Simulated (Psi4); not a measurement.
# UB3LYP/cc-pVTZ run of PO (Phosphorus monoxide)

Aim: the vertical doublet–quartet gap of PO (Phosphorus monoxide) at UB3LYP/cc-pVTZ, from 2 runs. 

The results are computed with Psi4 1.11.

1 further run of the same task is left out (it didn't finish).

**Experimental background.**

Q: How long is the bond?
A: Ultraviolet spectroscopy gives an equilibrium length $r_e = 1.4759$ Å [6]. An older compiled distance is $147.4$ pm [5]. Another old value, $1.449$ Å [4], is too short: it disagrees with the rotational constant below, whereas $1.4759$ Å fits it.

Q: What is the rotational constant?
A: For $^{31}\mathrm{P}^{16}\mathrm{O}$ in its $X\,^2\Pi$ ground state, the compiled $B_e$ is $0.7337$ cm$^{-1}$ [1].

Q: How far is the ground state split?
A: The two components of $X\,^2\Pi$ lie $223.8$ cm$^{-1}$ apart, an old value read from the heads of electronic bands [8].

Q: How strongly does PO bind an electron?
A: Compiled electron affinities of the neutral radical are $1.092$ eV [3] and $1.11$ eV [2], the latter being the older value. Spin-orbit coupling lowers neutral PO by half the doublet splitting, so a calculation without it overestimates the affinity by roughly $0.01$ eV on this account.

Q: How strong is the bond?
A: The compiled bond energy is $141$ kcal/mol [7]. Zero-point vibration takes up roughly $2$ kcal/mol of the well depth, so a static calculation should give a larger figure than a dissociation energy counted from the lowest vibrational level.

Sources

[1] a printed reference work, on spectroscopic constants of diatomic molecules
[2] a printed reference work, on molecular dipole moments, polarizabilities and electron affinities
[3] a printed reference work, on electron affinities of atoms and small molecules
[4] a printed reference work, on dissociation energies and lengths of chemical bonds
[5] a printed reference work, on bond energies and lengths of gaseous monoxides
[6] a printed reference work, on gas-phase molecular structures of inorganic molecules
[7] a printed reference work, on lone pairs, electronegativity and diatomic bond energies
[8] a printed reference work, on spectroscopic constants of diatomic molecules

This is context; the session makes no direct comparison.

### 1 The structure to begin with

The species is PO (2 atoms), meant as a doublet with charge 0. SMILES: `O=[P]`. The coordinates come from a PBE0-D4/def2-TZVP relaxation.

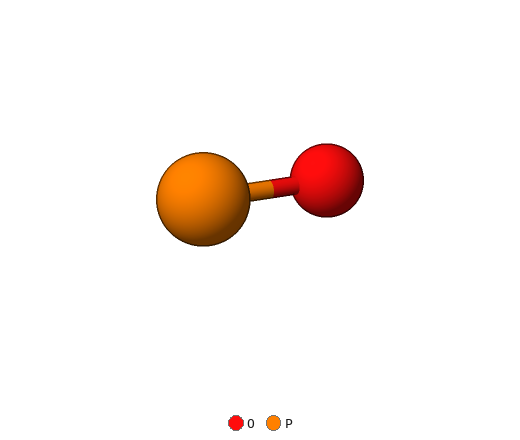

The structure, seen from a chosen angle (oxygen red, phosphorus orange).

### 2 Energy and gradient at UB3LYP/cc-pVTZ

File calc.py:

```python
import psi4

psi4.set_memory('2200 MB')
psi4.set_num_threads(1)
psi4.core.set_output_file('op.out', False)

m = psi4.geometry("""
0 2
O
P 1 1.47399
symmetry c1
""")

options = {'basis': 'cc-pVTZ', 'reference': 'uks', 'puream': True, 'e_convergence': 1e-09, 'd_convergence': 1e-08, 'scf_type': 'pk', 'dft_radial_points': 99, 'dft_spherical_points': 590, 'maxiter': 100}
psi4.set_options(options)

E, wfn = psi4.gradient("b3lyp", return_wfn=True)
psi4.oeprop(wfn, "DIPOLE", "MULLIKEN_CHARGES", "MAYER_INDICES", title="B3LYP")
print('gradient / Eh bohr^-1')
print(E.np.round(6))
print(f'energy = {wfn.energy():.10f} Eh')
```

The run is started by

```
$ python calc.py
```

op.out:

```text
[...]
  Running in c1 symmetry.
[...]
  Nuclear repulsion =   43.081204947387704
[...]
  Multiplicity = 2
[...]
  Nalpha       = 12
  Nbeta        = 11
[...]
    Number of basis functions: 64
[...]
   @UKS iter   1:  -416.38390677738437   -1.88190e-01   1.18979e-02 ADIIS/DIIS
[...]
   @UKS iter  13:  -416.60145215030133   -1.30740e-12   1.12802e-09 DIIS
[...]
   @S^2 Observed:                7.543444751E-01
[...]
    Orbital Energies [Eh]
    ---------------------
    Alpha Occupied:
       1A    -77.157525     2A    -19.165288     3A     -6.617799
       4A     -4.782568     5A     -4.779328     6A     -4.775804
       7A     -1.029947     8A     -0.559798     9A     -0.411309
      10A     -0.396366    11A     -0.394214    12A     -0.200263
    Alpha Virtual:
      13A     -0.127009    14A      0.026257    15A      0.218765
      16A      0.249779    17A      0.250328    18A      0.252525
      19A      0.252976    20A      0.293153    21A      0.364445
      22A      0.370236    23A      0.515766    24A      0.651972
      25A      0.652677    26A      0.721477    27A      1.160026
[...]
  @UKS Final Energy:  -416.60145215030133
   => Energetics <=
    Nuclear Repulsion Energy =             43.0812049473877039
    One-Electron Energy =                -660.8614420983512900
    Two-Electron Energy =                 226.8193127276757650
    DFT Exchange-Correlation Energy =     -25.6405277270135308
    Empirical Dispersion Energy =           0.0000000000000000
    VV10 Nonlocal Energy =                  0.0000000000000000
    Total Energy =                       -416.6014521503013270
[...]
  -Total Gradient:
     Atom            X                  Y                   Z
    ------   -----------------  -----------------  -----------------
       1       -0.000000000000    -0.000000000000     0.016063860124
       2       -0.000000000000    -0.000000000000    -0.016064098832
[...]
 Multipole Moments:
 ------------------------------------------------------------------------------------
     Multipole            Electronic (a.u.)      Nuclear  (a.u.)        Total (a.u.)
 ------------------------------------------------------------------------------------
 L = 1.  Multiply by 2.5417464519 to convert [e a0] to [Debye]
 Dipole X            :         -0.0000000            0.0000000           -0.0000000
 Dipole Y            :          0.0000000            0.0000000            0.0000000
 Dipole Z            :          1.2580749           -0.4665088            0.7915661
 Magnitude           :                                                    0.7915661
[...]
  Mulliken Charges: (a.u.)
   Center  Symbol    Alpha    Beta     Spin     Total
       1     O     4.27908  4.05845  0.22064 -0.33753
       2     P     7.72092  6.94155  0.77936  0.33753
   Total alpha = 12.00000, Total beta = 11.00000, Total charge = -0.00000
  Mayer Bond Indices:
  Total Bond Index:
  Irrep: 1 Size: 2 x 2
                 1                   2
[...]
```

On the terminal:

```text
gradient / Eh bohr^-1
[[-0.       -0.        0.016064]
 [-0.       -0.       -0.016064]]
energy = -416.6014521503 Eh
```

It took 10 s on 1 thread of Intel Xeon 6975P-C (Granite Rapids), shared host; peak memory 0.63 GiB.

### 3 The quartet: a single-point energy at UB3LYP/cc-pVTZ

File op.dat:

```
memory 2200 MB

molecule {
  0 4
  O      0.000000     0.000000    -0.009450
  P      0.000000     0.000000     1.464540
  symmetry c1
  no_reorient
  no_com
}

set globals {
  basis cc-pVTZ
  reference uks
  puream true
  e_convergence 1e-09
  d_convergence 1e-08
  scf_type pk
  dft_radial_points 99
  dft_spherical_points 590
  maxiter 100
}

result, w = energy("b3lyp", return_wfn=True)
oeprop(w, "MULLIKEN_CHARGES", "DIPOLE", "MAYER_INDICES")
```

The run is started by

```
$ psi4 -n 1 op.dat op.out
```

op.out:

```text
[...]
  Running in c1 symmetry.
[...]
  Nuclear repulsion =   43.081204947387704
[...]
  Multiplicity = 4
[...]
  Nalpha       = 13
  Nbeta        = 10
[...]
    Number of basis functions: 64
[...]
   @UKS iter   1:  -416.24978644067266   -5.40692e-02   1.09996e-02 DIIS/ADIIS
[...]
   @UKS iter  13:  -416.44373723454760   -6.25278e-13   1.18477e-09 DIIS
[...]
   @S^2 Observed:                3.758534429E+00
[...]
    Orbital Energies [Eh]
    ---------------------
    Alpha Occupied:
       1A    -77.171787     2A    -19.199741     3A     -6.630755
       4A     -4.796984     5A     -4.792331     6A     -4.792331
       7A     -1.073074     8A     -0.608569     9A     -0.456007
      10A     -0.435316    11A     -0.435316    12A     -0.219776
      13A     -0.219776
    Alpha Virtual:
      14A      0.009126    15A      0.207466    16A      0.241233
      17A      0.241233    18A      0.246015    19A      0.246015
      20A      0.272473    21A      0.346460    22A      0.346460
      23A      0.493921    24A      0.633382    25A      0.633382
[...]
  @UKS Final Energy:  -416.44373723454760
   => Energetics <=
    Nuclear Repulsion Energy =             43.0812049473877039
    One-Electron Energy =                -660.3490107680611345
    Two-Electron Energy =                 226.4780306943712560
    DFT Exchange-Correlation Energy =     -25.6539621082454303
    Empirical Dispersion Energy =           0.0000000000000000
    VV10 Nonlocal Energy =                  0.0000000000000000
    Total Energy =                       -416.4437372345475978
[...]
 Multipole Moments:
 ------------------------------------------------------------------------------------
     Multipole            Electronic (a.u.)      Nuclear  (a.u.)        Total (a.u.)
 ------------------------------------------------------------------------------------
 L = 1.  Multiply by 2.5417464519 to convert [e a0] to [Debye]
 Dipole X            :         -0.0000000            0.0000000           -0.0000000
 Dipole Y            :         -0.0000000            0.0000000           -0.0000000
 Dipole Z            :        -40.7964883           41.3708292            0.5743409
 Magnitude           :                                                    0.5743409
[...]
  Mulliken Charges: (a.u.)
   Center  Symbol    Alpha    Beta     Spin     Total
       1     O     4.55188  3.72685  0.82503 -0.27873
       2     P     8.44812  6.27315  2.17497  0.27873
   Total alpha = 13.00000, Total beta = 10.00000, Total charge =  0.00000
  Mayer Bond Indices:
  Total Bond Index:
  Irrep: 1 Size: 2 x 2
                 1                   2
[...]
```

Wall time 6.9 s (1 thread of Intel Xeon 6975P-C (Granite Rapids), shared host); peak memory 0.63 GiB.

### 4 Results

At UB3LYP/cc-pVTZ:

```
                                        quantity          value
                           doublet: total energy  -416.60145 Eh
                          doublet: dipole moment         2.01 D
     doublet: HOMO energy (highest over α and β)       -5.45 eV
      doublet: LUMO energy (lowest over α and β)       -3.46 eV
                                   doublet: ⟨S²⟩          0.754
               doublet: largest force on an atom     0.826 eV/Å
                           quartet: total energy  -416.44374 Eh
                          quartet: dipole moment         1.46 D
     quartet: HOMO energy (highest over α and β)       -5.98 eV
                                   quartet: ⟨S²⟩          3.759
vertical energy of the quartet above the doublet       4.292 eV
```

What this shows: At this shape the quartet lies 4.29 eV (414 kJ/mol) above the doublet. The largest force (doublet) is 0.83 eV/Å: the shape isn't a stationary point for this species at this level.
